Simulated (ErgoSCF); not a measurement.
# SiCl2 (SMILES Cl[Si]Cl) at 4 levels

Wanted: a comparison of 4 runs (HF/STO-3G, HF/def2-SVP, PBE0/def2-SVP, B3LYP/6-311+G**) of SiCl2. 

Program for the calculation: ErgoSCF 3.8.

**What is known from experiment.**

Dichlorosilylene is a bent triatomic molecule with a singlet ground state, ¹A₁. The properties below are for the gas and are quoted from reference works.

Spectroscopy gives a ground-state Si–Cl bond length r₀ of 2.068 Å and a Cl–Si–Cl angle of 101.5° [4]. The r₀ length includes zero-point motion and should exceed the equilibrium length of a static calculation by a few thousandths of an ångström. The symmetric stretch ν₁ lies at 521.6 cm⁻¹ and the bend ν₂ at 200.6 cm⁻¹ [4].

The origin T₀₀ of the transition from the ground state to the excited ¹B₁ state is at 30013.5 cm⁻¹ [4], about 3.7 eV. In the excited state the bond shortens to 2.032 Å and the angle opens to 123.4° [4]. Because the angle changes by 21.9°, a vertical excitation energy calculated at the ground-state geometry lies above T₀₀; the closer counterpart is the energy difference between the two relaxed states, corrected for their zero-point energies. Laser-induced fluorescence detects the molecule in silicon chloride or chlorine plasmas with excitation at 320 nm [5]. That photon energy is about 0.15 eV above the origin, so the wavelength does not mark the origin itself.

For the standard enthalpy of formation of the gas, one compilation lists −171 ± 3 kJ/mol from mass spectrometry, −167 kJ/mol from tensimetric work and −163 ± 2 kJ/mol from flow, static and equilibrium measurements [1]. Other compiled values are −169 ± 3 kJ/mol at 298 K [3] and −165.64 kJ/mol [2]. These values span 8 kJ/mol, and the stated error ranges of the two extremes do not overlap. They can expose a gross error in a calculated enthalpy but are not a fine test.

Sources

[1] a printed reference work, on structures and heats of formation of silylenes
[2] a printed reference work, on thermochemical and exergy tables of inorganic chemicals
[3] a printed reference work, on enthalpies of formation of free radicals
[4] a printed reference work, on spectroscopy of triatomic heavy carbene analogs
[5] a printed reference work, on laser-induced fluorescence detection of plasma species

The runs below aren't set against these values.

## Step 1: Starting point

SiCl2 has 3 atoms, charge 0, and is taken as a singlet. SMILES: `Cl[Si]Cl`. The coordinates come from a GFN2-xTB relaxation.

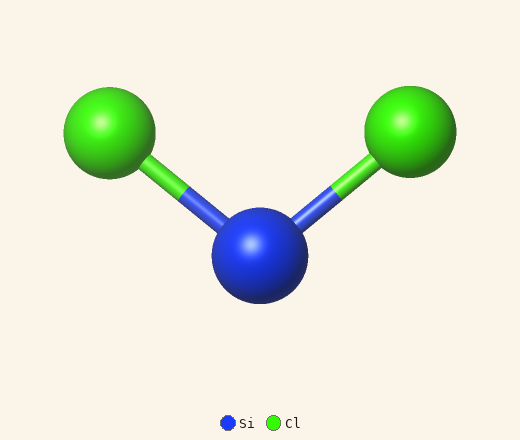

Viewed from a chosen angle; silicon blue, chlorine green.

## Step 2: A single-point energy at HF/STO-3G (run 1)

Input file mol.xyz:

```xyz
3
Cl2Si
Si     0.005140    -0.006950    -0.869340
Cl     1.581630    -0.018940     0.444080
Cl    -1.586770     0.025890     0.425270
```

Input file job.ego:

```
set_nthreads("env")
scf.max_number_of_iterations = 120
charge = 0
scf.use_diagonalization = 1
tmpdir = "."
scf.output_mulliken_pop = 1
basis = "STO-3G"
molecule "mol.xyz"
run "HF"
```

The basis set STO-3G is read from a file made from the Basis Set Exchange's data (not shown).

On the command line:

```bash
ergo job.ego
```

Standard output:

```text
[...]
INSC SCF_general constructor, number of basis functions: 27
[...]
INSC Energy   1 =      -1179.00231355008
[...]
INDE E_LUMO =          0.14049848859
[...]
INSC Energy  10 =      -1194.84226626482  ( diff     -0.000000000008868 )
[...]
RESC CONVERGED after  10 iterations.
RESC FINAL ENERGY:      -1194.84226626482
[...]
INSC SCF: dipole_moment_x [atomic units] =       0.00721756
INSC SCF: dipole_moment_y [atomic units] =      -0.00939096
INSC SCF: dipole_moment_z [atomic units] =      -1.17418319
[...]
```

Run time: 1.2 s. Hardware: 1 thread of Arm Neoverse V2, shared host; peak memory 0.26 GiB.

## Step 3: A single-point energy at HF/def2-SVP (run 2)

Input file input.ego:

```
set_nthreads("env")
molecule_inline
Si     0.00971319    -0.01313360    -1.64281451
Cl     2.98884753    -0.03579141     0.83918958
Cl    -2.99856072     0.04892501     0.80364383
EOF
tmpdir = "."
basis = "def2-SVP"
scf.output_mulliken_pop = 1
scf.use_diagonalization = 1
scf.max_number_of_iterations = 120
run "HF"
```

The basis set def2-SVP is read from a file made from the Basis Set Exchange's data (not shown).

On the command line:

```bash
ergo < input.ego
```

Standard output:

```text
[...]
INSC SCF_general constructor, number of basis functions: 54
[...]
INSC Energy   1 =       -763.04066442044
[...]
INDE E_LUMO =          0.01866571369
[...]
INSC Energy  14 =      -1207.61241718883  ( diff      0.000000000002501 )
[...]
RESC CONVERGED after  14 iterations.
RESC FINAL ENERGY:      -1207.61241718883
[...]
INSC SCF: dipole_moment_x [atomic units] =       0.00270640
INSC SCF: dipole_moment_y [atomic units] =      -0.00312480
INSC SCF: dipole_moment_z [atomic units] =      -0.39015712
[...]
```

Run time: 6.6 s. Hardware: 1 thread of Arm Neoverse V2, shared host; peak memory 0.26 GiB.

Run 3 isn't shown in full; the table further down has it.

## Step 4: A single-point energy at B3LYP/6-311+G(d,p) (run 4)

Input file run.inp:

```
set_nthreads("env")
XC.angint = 41
basis = "6-311+G**"
scf.output_mulliken_pop = 1
XC.sparse_mode = 0
XC.radint = 1e-11
scf.max_number_of_iterations = 120
tmpdir = "."
scf.use_diagonalization = 1
molecule_inline Angstrom
Si       0.005140      -0.006950      -0.869340
Cl       1.581630      -0.018940       0.444080
Cl      -1.586770       0.025890       0.425270
EOF
run "B3LYP-G"
```

The basis set 6-311+G** is read from a file made from the Basis Set Exchange's data (not shown).

On the command line:

```bash
ergo < run.inp
```

Standard output:

```text
[...]
INDF Weighted mixed functional:
[...]
INSC Energy   1 =       -735.23191752514
[...]
INDE E_LUMO =         -0.11643484500
[...]
INSC Energy  16 =      -1210.02968331819  ( diff     -0.000000000005684 )
[...]
RESC CONVERGED after  16 iterations.
RESC FINAL ENERGY:      -1210.02968331819
[...]
INSC SCF: dipole_moment_x [atomic units] =       0.00302674
INSC SCF: dipole_moment_y [atomic units] =      -0.00357606
INSC SCF: dipole_moment_z [atomic units] =      -0.44661468
[...]
```

Run time: 28 s. Hardware: 1 thread of Arm Neoverse V2, shared host; peak memory 0.26 GiB.

## Step 5: All runs side by side

| run | level | integration grid | radint | energy (Eh) | dipole moment (D) | wall time |
| --- | --- | --- | --- | --- | --- | --- |
| 1 | HF/STO-3G | – | – | -1194.842266 | 2.98 | 1.2 s |
| 2 | HF/def2-SVP | – | – | -1207.612417 | 0.99 | 6.6 s |
| 3 | PBE0/def2-SVP | Turbo | 1e-11 | -1209.149057 | 0.69 | 9.3 s |
| 4 | B3LYP/6-311+G** | Turbo | 1e-11 | -1210.029683 | 1.14 | 28 s |

## Step 6: Outcome

| quantity | value |
| --- | --- |
| run 4: total energy | -1210.02968 Eh |
| run 4: dipole moment | 1.14 D |

In words: The dipole moment (its size) runs from 0.69 D (PBE0/def2-SVP) to 2.98 D (HF/STO-3G). The two ends differ in method and basis. Totals of different functionals can't be ranked against each other. In run 1 the basis is minimal, so the values are rough. All runs together took 45 s, the longest 28 s.
